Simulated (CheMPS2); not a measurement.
**KF (SMILES [F][K]): DMRG/ANO-RCC-MB**

Aim: the vertical ionisation energy of KF at DMRG/ANO-RCC-MB, from 2 runs. 

The results are computed with CheMPS2 1.8.12.

3 further runs of the same task are left out: 3 set aside as unsound or not needed. Runs told in other sessions of the task aren't counted.

**What is known from experiment.**

Gaseous potassium fluoride: measured values for comparison with calculation

These values describe the free diatomic molecule KF, not the rock-salt solid, and all come from reference works.

The equilibrium bond length is 217.2 pm [3]. As an Re value, it can be set directly against the minimum of a computed potential curve.

The electric dipole moment is given as 28.68 × 10⁻³⁰ C m [3] and as 8.60 D [4]. The two are the same to the precision quoted, and they test how well a calculation describes charge transfer and polarisation of the ions.

The stretching frequency is 426.0 cm⁻¹ [3]. The source calls it a fundamental, but it is probably the harmonic constant ωe, which is the value to set against a harmonic calculation. The fundamental of this molecule lies lower than ωe by roughly 5 cm⁻¹.

For dissociation into neutral gaseous atoms, the bond energy at 298 K is 118.1 kcal/mol [1], a figure also given simply as the K–F bond energy [2]. A De of 490 kJ/mol, again to neutral atoms, lies about 4 kJ/mol lower after conversion [3]. A computed energy for separation into K⁺ and F⁻ is a different quantity.

The enthalpy of formation of the gas from the elements at 298.15 K is −77.2 kcal/mol [5]. This is an old compiled value, better suited to a consistency check than to a fine test of a thermochemical method.

Sources

[1] a printed reference work, on bond dissociation energies of gaseous molecules
[2] a printed reference work, on lone pairs, electronegativity and diatomic bond energies
[3] a printed reference work, on ionic bonding in gas-phase alkali halide molecules
[4] a printed reference work, on bond lengths and dipole moments of small molecules
[5] a printed reference work, on thermodynamic tables of gaseous halides and elements

This is context; the session makes no direct comparison.

**1. Starting point**

KF: 2 atoms, total charge 0, spin state singlet. SMILES: `[F][K]`. The coordinates come from a PBE0-D4/def2-TZVP relaxation.

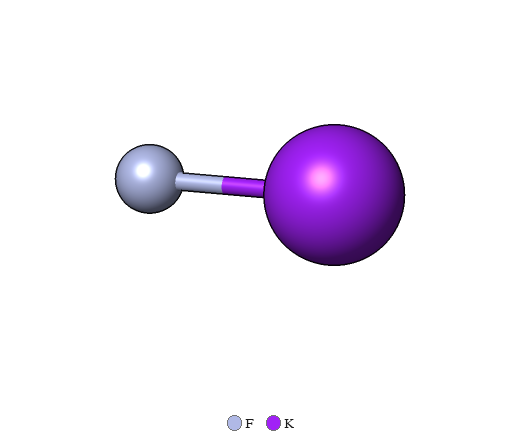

Viewed from a chosen angle; fluorine light blue, potassium purple.

**2. The energy at DMRG/ANO-RCC-MB**

integrals.py reads:

```python
import numpy as np
from pyscf import ao2mo, cc, dft, gto, lo, mcscf, mp, scf
from pyscf.tools import fcidump

mol = gto.M(atom="""
F      0.946100    -0.362400     0.470400
K     -0.916600     0.302200    -0.466300
""", basis="ano-rcc-mb", verbose=4)
print("basis functions: %d" % (mol.nao))
mf = scf.RHF(mol)
mf.conv_tol = 1e-10
mf.max_cycle = 200
mf.kernel()
if not mf.converged:
    mf = mf.newton().run(mf.mo_coeff, mf.mo_occ)
print(f"E(HF): {mf.e_tot:.10f}")
# MP2, CCSD and CCSD(T) with the same frozen core
ref = mf
pt = mp.MP2(ref, frozen=6).run()
mycc = cc.CCSD(ref, frozen=6)
mycc.max_cycle = 150
mycc.kernel()
print(f"MP2 total energy: {pt.e_tot:.10f}")
if mycc.converged:
    print(f"CCSD total energy: {mycc.e_tot:.10f}")
    print(f"E(CCSD(T)): {mycc.e_tot + mycc.ccsd_t():.10f}")
    print("T1 diagnostic: %.4f" % (mycc.get_t1_diagnostic()))
# a few density functionals on the same geometry and basis
ks = dft.RKS(mol, xc="revpbe").set(conv_tol=1e-9, verbose=3).run()
if ks.converged:
    print("E(revPBE): %.8f" % (ks.e_tot))
ks = dft.RKS(mol, xc="pbe").set(conv_tol=1e-9, verbose=3).run()
if ks.converged:
    print("E(PBE): %.8f" % (ks.e_tot))
ks = dft.RKS(mol, xc="pbe0").set(conv_tol=1e-9, verbose=3).run()
if ks.converged:
    print("E(PBE0): %.8f" % (ks.e_tot))
ks = dft.RKS(mol, xc="m06l").set(conv_tol=1e-9, verbose=3).run()
if ks.converged:
    print("E(M06-L): %.8f" % (ks.e_tot))
ks = dft.RKS(mol, xc="lda,vwn5").set(conv_tol=1e-9, verbose=3).run()
if ks.converged:
    print("E(SVWN5): %.8f" % (ks.e_tot))
# localise doubly occupied and virtual orbitals apart
mo = mf.mo_coeff.copy()
for a, b in ((6, 14), (14, 18)):
    if b - a > 1:
        mo[:, a:b] = lo.Boys(mol, mo[:, a:b]).kernel()
mf.mo_coeff = mo
# FCIDUMP for the DMRG program
cas = mcscf.CASCI(mf, 12, 16)
h1, ecore = cas.get_h1eff()
fcidump.from_integrals("FCIDUMP", h1, cas.get_h2eff(), 12, 16, nuc=ecore, ms=0)
# FCI check
ci = mcscf.CASCI(mf, 12, (8, 8))
ci.fix_spin_(ss=0)
ci.fcisolver.conv_tol = 1e-10
ci.fcisolver.max_cycle = 200
ci.kernel()
print("E(FCI): %.10f" % (ci.e_tot))
```

dmrg.input reads:

```
FCIDUMP = FCIDUMP
GROUP = 0
MULTIPLICITY = 1
NELECTRONS = 16
IRREP = 0
EXCITATION = 0
SWEEP_STATES = 50, 75, 100, 100
SWEEP_ENERGY_CONV = 1e-04, 1e-04, 1e-04, 1e-06
SWEEP_MAX_SWEEPS = 4, 3, 2, 6
SWEEP_NOISE_PREFAC = 0.05, 0.05, 0.005, 0.0
SWEEP_DVDSON_RTOL = 3e-05, 3e-05, 3e-05, 3e-06
NOCC = 0
NACT = 12
NVIR = 0
MOLCAS_FIEDLER = TRUE
PRINT_CORR = TRUE
TMP_FOLDER = .
```

On the command line:

```console
$ python integrals.py && chemps2 --file=dmrg.input
```

The log of the run:

```text
$ python integrals.py

[INPUT] verbose = 4
[INPUT] num. atoms = 2
[INPUT] num. electrons = 28
[INPUT] charge = 0
[INPUT] spin (= nelec alpha-beta = 2S) = 0
[INPUT] symmetry False subgroup None
[INPUT] Mole.unit = angstrom
[INPUT] Symbol           X                Y                Z      unit          X                Y                Z       unit  Magmom
[INPUT]  1 F      0.946100000000  -0.362400000000   0.470400000000 AA    1.787869886451  -0.684836747542   0.888927168995 Bohr   0.0
[INPUT]  2 K     -0.916600000000   0.302200000000  -0.466300000000 AA   -1.732122965776   0.571075234844  -0.881179291885 Bohr   0.0

nuclear repulsion = 41.3510079463002
number of shells = 4
number of NR pGTOs = 110
number of NR cGTOs = 18
basis = ano-rcc-mb
ecp = {}
CPU time:         0.48
basis functions: 18

******** <class 'pyscf.scf.hf.RHF'> ********
method = RHF
initial guess = minao
damping factor = 0
level_shift factor = 0
DIIS = <class 'pyscf.scf.diis.CDIIS'>
diis_start_cycle = 1
diis_space = 8
diis_damp = 0
SCF conv_tol = 1e-10
SCF conv_tol_grad = None
SCF max_cycles = 200
direct_scf = True
direct_scf_tol = 1e-13
chkfile to save SCF result = tmp4bqlatmu
max_memory 1800 MB (current use 121 MB)
Set gradient conv threshold to 1e-05
Initial guess from minao.
[... 21 lines left out ...]
converged SCF energy = -697.776158027943
[... 44 lines left out ...]
MP2 total energy: -697.7890546867
[... 24 lines left out ...]
converged SCF energy = -698.695404288661
[... 32 lines left out ...]
converged SCF energy = -696.600588982697
[... 151 lines left out ...]
***     Minimum energy           = -697.764545343141
[... 26 lines left out ...]
***     Maximum discarded weight = 1.21920563867549e-05
[... 13 lines left out ...]
***     Minimum energy           = -697.792603810169
[... 8 lines left out ...]
***     Maximum discarded weight = 1.20175628617632e-05
[... 14 lines left out ...]
***     Maximum discarded weight during the last sweep     = 1.20349626957873e-05
[... 12 lines left out ...]
***     Minimum energy           = -697.792610238269
[... 14 lines left out ...]
***     Minimum energy           = -697.792611415245
[... 7 lines left out ...]
***     Maximum discarded weight = 2.82122713388278e-08
[... 14 lines left out ...]
***     Maximum discarded weight = 2.90697674488331e-08
[... 14 lines left out ...]
***     Maximum discarded weight during the last sweep     = 2.91100059811647e-08
[... 61 lines left out ...]
   Columns 1 to 8

    0.000578    0.000080    0.000013    0.000013    0.000013    0.000053    0.000080    0.000080
    0.000080    0.029336    0.000013    0.000029    0.000018    0.003287    0.005072    0.005072
    0.000013    0.000013    0.000174    0.000008    0.000008    0.000017    0.000029    0.000018
[... 8 lines of this table left out ...]
   -0.000125   -0.015815   -0.000052   -0.000048   -0.000036   -0.005048   -0.007753   -0.008645

   Columns 9 to 12

   -0.000535   -0.000124   -0.000125   -0.000125
   -0.009606   -0.009000   -0.008485   -0.015815
   -0.000140   -0.000051   -0.000035   -0.000052
[... 8 lines of this table left out ...]
    0.004340    0.004223    0.003747    0.025213

--------------------------------------------------------
Singlet diradical correlation function = < d_i,up d_j,down > + < d_i,down d_j,up > - < d_i,up > * < d_j,down > - < d_i,down > * < d_j,up >
Hamiltonian index order is used!

   Columns 1 to 8

   -0.000000    0.000047    0.000008    0.000008    0.000008    0.000051    0.000047    0.000047
    0.000047   -0.000258    0.000008    0.000018    0.000010    0.001783    0.002586    0.002586
    0.000008    0.000008   -0.000000    0.000005    0.000005    0.000012    0.000018    0.000010
[... 8 lines of this table left out ...]
    0.000060    0.010380    0.000027    0.000028    0.000018    0.003020    0.004599    0.005307

   Columns 9 to 12

    0.000359    0.000059    0.000060    0.000060
    0.005583    0.005370    0.005180    0.010380
    0.000094    0.000029    0.000017    0.000027
[... 8 lines of this table left out ...]
    0.002246    0.002212    0.002035   -0.000201

--------------------------------------------------------
Two-orbital mutual information = 0.5 * ( s1(i) + s1(j) - s2(i,j) ) * ( 1 - delta(i,j) )
Hamiltonian index order is used!

   Columns 1 to 8

    0           0.000093    0.000134    0.000131    0.000137    0.000970    0.000168    0.000072
    0.000093    0           0.000020    0.000036    0.000023    0.003190    0.005036    0.005036
    0.000134    0.000020    0           0.000055    0.000055    0.000277    0.000047    0.000015
[... 8 lines of this table left out ...]
    0.000168    0.033637    0.000060    0.000092    0.000042    0.006906    0.013402    0.015626

   Columns 9 to 12

    0.001439    0.000157    0.000160    0.000168
    0.015483    0.015576    0.015464    0.033637
    0.000368    0.000095    0.000040    0.000060
[... 8 lines of this table left out ...]
    0.003569    0.005151    0.005145    0

--------------------------------------------------------
```

Wall time 25 s (1 thread of Arm Neoverse V2, shared host); peak memory 0.18 GiB.

**3. The doublet cation: a single-point energy at DMRG/ANO-RCC-MB**

prepare.py reads:

```python
from pyscf import ao2mo, cc, dft, gto, mcscf, mp, scf
from pyscf.tools import fcidump

geom = """
F      0.946100    -0.362400     0.470400
K     -0.916600     0.302200    -0.466300
"""
mol = gto.M(
    atom=geom,
    basis="ano-rcc-mb",
    charge=1,
    spin=1,
    verbose=4,
)
print("basis functions                = %d" % (mol.nao))
mf = scf.ROHF(mol)
mf.conv_tol = 1e-10
mf.max_cycle = 200
mf.kernel()
if not mf.converged:
    mf = mf.newton().run(mf.mo_coeff, mf.mo_occ)
print(f"E(HF)                          = {mf.e_tot:.10f}")
# MP2, CCSD and CCSD(T) with the same frozen core
ref = scf.UHF(mol).run(mf.make_rdm1(), conv_tol=1e-10)
pt = mp.MP2(ref, frozen=6).run()
mycc = cc.CCSD(ref, frozen=6)
mycc.max_cycle = 150
mycc.kernel()
print("MP2 total energy               = %.10f" % (pt.e_tot))
if mycc.converged:
    print("CCSD total energy              = %.10f" % (mycc.e_tot))
    print("CCSD(T) total energy           = %.10f" % (mycc.e_tot + mycc.ccsd_t()))
# a few density functionals on the same geometry and basis
ks = dft.UKS(mol, xc="revpbe").set(conv_tol=1e-9, verbose=3).run(mf.make_rdm1())
if ks.converged:
    print(f"E(revPBE)                      = {ks.e_tot:.8f}")
ks = dft.UKS(mol, xc="pbe").set(conv_tol=1e-9, verbose=3).run(mf.make_rdm1())
if ks.converged:
    print("E(PBE)                         = %.8f" % (ks.e_tot))
ks = dft.UKS(mol, xc="pbe0").set(conv_tol=1e-9, verbose=3).run(mf.make_rdm1())
if ks.converged:
    print(f"E(PBE0)                        = {ks.e_tot:.8f}")
ks = dft.UKS(mol, xc="m06l").set(conv_tol=1e-9, verbose=3).run(mf.make_rdm1())
if ks.converged:
    print("E(M06-L)                       = %.8f" % (ks.e_tot))
ks = dft.UKS(mol, xc="lda,vwn5").set(conv_tol=1e-9, verbose=3).run(mf.make_rdm1())
if ks.converged:
    print(f"E(SVWN5)                       = {ks.e_tot:.8f}")
# rotate to MP2 natural orbitals
occ_no, mo = mcscf.addons.make_natural_orbitals(mp.MP2(mf.to_uhf(), frozen=6).run())
mf.mo_coeff = mo
# FCIDUMP for the DMRG program
cas = mcscf.CASCI(mf, 12, 15)
h1, ecore = cas.get_h1eff()
fcidump.from_integrals("FCIDUMP", h1, cas.get_h2eff(), 12, 15, nuc=ecore, ms=1)
# FCI check
ci = mcscf.CASCI(mf, 12, (8, 7))
ci.fix_spin_(ss=0.75)
ci.fcisolver.conv_tol = 1e-10
ci.fcisolver.max_cycle = 200
ci.kernel()
print("FCI energy                     = %.10f" % (ci.e_tot))
```

chemps2.input reads:

```
FCIDUMP = FCIDUMP
GROUP = 0
MULTIPLICITY = 2
NELECTRONS = 15
IRREP = 0
EXCITATION = 0
SWEEP_STATES = 25, 50, 75, 100, 100
SWEEP_ENERGY_CONV = 1e-05, 1e-05, 1e-05, 1e-05, 1e-07
SWEEP_MAX_SWEEPS = 3, 4, 2, 4, 6
SWEEP_NOISE_PREFAC = 0.5, 0.05, 0.05, 0.005, 0.0
SWEEP_DVDSON_RTOL = 1e-04, 1e-04, 1e-04, 1e-04, 1e-05
NOCC = 0
NACT = 12
NVIR = 0
MOLCAS_FIEDLER = TRUE
PRINT_CORR = TRUE
TMP_FOLDER = .
```

On the command line:

```console
$ python prepare.py && chemps2 --file=chemps2.input
```

The log of the run:

```text
$ python prepare.py

[INPUT] verbose = 4
[INPUT] num. atoms = 2
[INPUT] num. electrons = 27
[INPUT] charge = 1
[INPUT] spin (= nelec alpha-beta = 2S) = 1
[INPUT] symmetry False subgroup None
[INPUT] Mole.unit = angstrom
[INPUT] Symbol           X                Y                Z      unit          X                Y                Z       unit  Magmom
[INPUT]  1 F      0.946100000000  -0.362400000000   0.470400000000 AA    1.787869886451  -0.684836747542   0.888927168995 Bohr   0.0
[INPUT]  2 K     -0.916600000000   0.302200000000  -0.466300000000 AA   -1.732122965776   0.571075234844  -0.881179291885 Bohr   0.0

nuclear repulsion = 41.3510079463002
number of shells = 4
number of NR pGTOs = 110
number of NR cGTOs = 18
basis = ano-rcc-mb
ecp = {}
CPU time:         0.48
basis functions                = 18

******** <class 'pyscf.scf.rohf.ROHF'> ********
method = ROHF
initial guess = minao
damping factor = 0
level_shift factor = 0
DIIS = <class 'pyscf.scf.diis.CDIIS'>
diis_start_cycle = 1
diis_space = 8
diis_damp = 0
SCF conv_tol = 1e-10
SCF conv_tol_grad = None
SCF max_cycles = 200
direct_scf = True
direct_scf_tol = 1e-13
chkfile to save SCF result = tmplpc_t4j7
max_memory 1800 MB (current use 121 MB)
num. doubly occ = 13  num. singly occ = 1
Set gradient conv threshold to 1e-05
[... 63 lines left out ...]
converged SCF energy = -697.59408162041  <S^2> = 0.75010538  2S+1 = 2.0001054
[... 38 lines left out ...]
CCSD(T) total energy           = -697.5946124082
[... 54 lines left out ...]
WARN: HOMO -0.598262007221113 >= LUMO -0.598243347573555
[... 9 lines left out ...]
WARN: HOMO -0.595576823431462 >= LUMO -0.594860346498448
[... 9 lines left out ...]
WARN: HOMO -0.595693293967863 >= LUMO -0.595320559136438
[... 9 lines left out ...]
WARN: HOMO -0.597168088073745 >= LUMO -0.596765298773713
[... 9 lines left out ...]
WARN: HOMO -0.597651547898349 >= LUMO -0.597369465967438
[... 9 lines left out ...]
WARN: HOMO -0.596226280766593 >= LUMO -0.595946728741903
[... 7 lines left out ...]
SCF not converged.
SCF energy = -696.292408548578 after 50 cycles  <S^2> = 0.75014592  2S+1 = 2.0001459
[... 94 lines left out ...]
***     Maximum discarded weight = 0
[... 39 lines left out ...]
***     Minimum energy           = -697.594542392062
[... 15 lines left out ...]
***     Maximum discarded weight = 3.48398989277052e-07
[... 21 lines left out ...]
***     Maximum discarded weight = 5.63960967305599e-09
[... 22 lines left out ...]
***     Maximum discarded weight during the last sweep     = 1.23111560598617e-08
[... 21 lines left out ...]
***     Maximum discarded weight during the last sweep     = 1.77364862435196e-09
[... 21 lines left out ...]
***     Maximum discarded weight during the last sweep     = 3.92218924937296e-10
[... 21 lines left out ...]
***     Maximum discarded weight during the last sweep     = 4.38321877795737e-10
[... 61 lines left out ...]
   Columns 1 to 8

    0.000045    0.000001    0.000001    0.000008    0.000008    0.000004    0.000008   -0.000006
    0.000001    0.000072    0.000004    0.000001    0.000001    0.000007    0.000007   -0.000009
    0.000001    0.000004    0.000072    0.000001    0.000001    0.000007    0.000007   -0.000009
[... 8 lines of this table left out ...]
   -0.000025   -0.000004   -0.000004   -0.000014   -0.000014   -0.000024   -0.000034    0.000009

   Columns 9 to 12

   -0.000024   -0.000010   -0.000010   -0.000025
   -0.000033   -0.000030   -0.000018   -0.000004
   -0.000033   -0.000018   -0.000030   -0.000004
[... 8 lines of this table left out ...]
    0.000007    0.000011    0.000011    0.000079

--------------------------------------------------------
Singlet diradical correlation function = < d_i,up d_j,down > + < d_i,down d_j,up > - < d_i,up > * < d_j,down > - < d_i,down > * < d_j,up >
Hamiltonian index order is used!

   Columns 1 to 8

   -0.000000    0.000001    0.000001    0.000006    0.000006    0.000003    0.000006   -0.000003
    0.000001   -0.000000    0.000002    0.000001    0.000000    0.000004    0.000004   -0.000001
    0.000001    0.000002   -0.000000    0.000000    0.000001    0.000004    0.000004   -0.000001
[... 8 lines of this table left out ...]
    0.000013    0.000001    0.000001    0.000005    0.000005    0.000010    0.000012   -0.000007

   Columns 9 to 12

    0.000013    0.000003    0.000003    0.000013
    0.000004    0.000017    0.000010    0.000001
    0.000004    0.000010    0.000017    0.000001
[... 8 lines of this table left out ...]
    0.000005    0.000007    0.000007   -0.000000

--------------------------------------------------------
Two-orbital mutual information = 0.5 * ( s1(i) + s1(j) - s2(i,j) ) * ( 1 - delta(i,j) )
Hamiltonian index order is used!

   Columns 1 to 8

    0           0.000004    0.000004    0.000033    0.000033    0.000019    0.000031    0.000023
    0.000004    0           0.000018    0.000006    0.000002    0.000024    0.000025    0.000031
    0.000004    0.000018    0           0.000002    0.000005    0.000024    0.000025    0.000031
[... 8 lines of this table left out ...]
    0.000095    0.000009    0.000009    0.000051    0.000051    0.000074    0.000101    0.000059

   Columns 9 to 12

    0.000085    0.000036    0.000036    0.000095
    0.000097    0.000123    0.000068    0.000009
    0.000097    0.000068    0.000123    0.000009
[... 8 lines of this table left out ...]
    0.000023    0.000042    0.000042    0

--------------------------------------------------------
```

Run time: 19 s. Hardware: 1 thread of Arm Neoverse V2, shared host; peak memory 0.19 GiB.

**4. Outcome**

At DMRG/ANO-RCC-MB, 6 core orbitals frozen:

| quantity | value |
| --- | --- |
| run 1, DMRG/ANO-RCC-MB: total energy | -697.79261 Eh |
| run 1, DMRG/ANO-RCC-MB: T1 diagnostic of the CCSD step | 0.029 |
| doublet cation: total energy | -697.59461 Eh |
| vertical ionisation energy (to the doublet cation) | 5.388 eV |

Removing an electron at fixed nuclei costs 5.39 eV (520 kJ/mol). In a minimal basis such a difference can be off by several eV, whatever the method. The T1 diagnostic (run 1, DMRG/ANO-RCC-MB) of 0.029 is above the customary mark for such species, so a single reference may not serve. The basis (run 1, DMRG/ANO-RCC-MB) was made for a relativistic Hamiltonian, but the run is non-relativistic. The basis (doublet cation) was made for a relativistic Hamiltonian, but the run is non-relativistic.
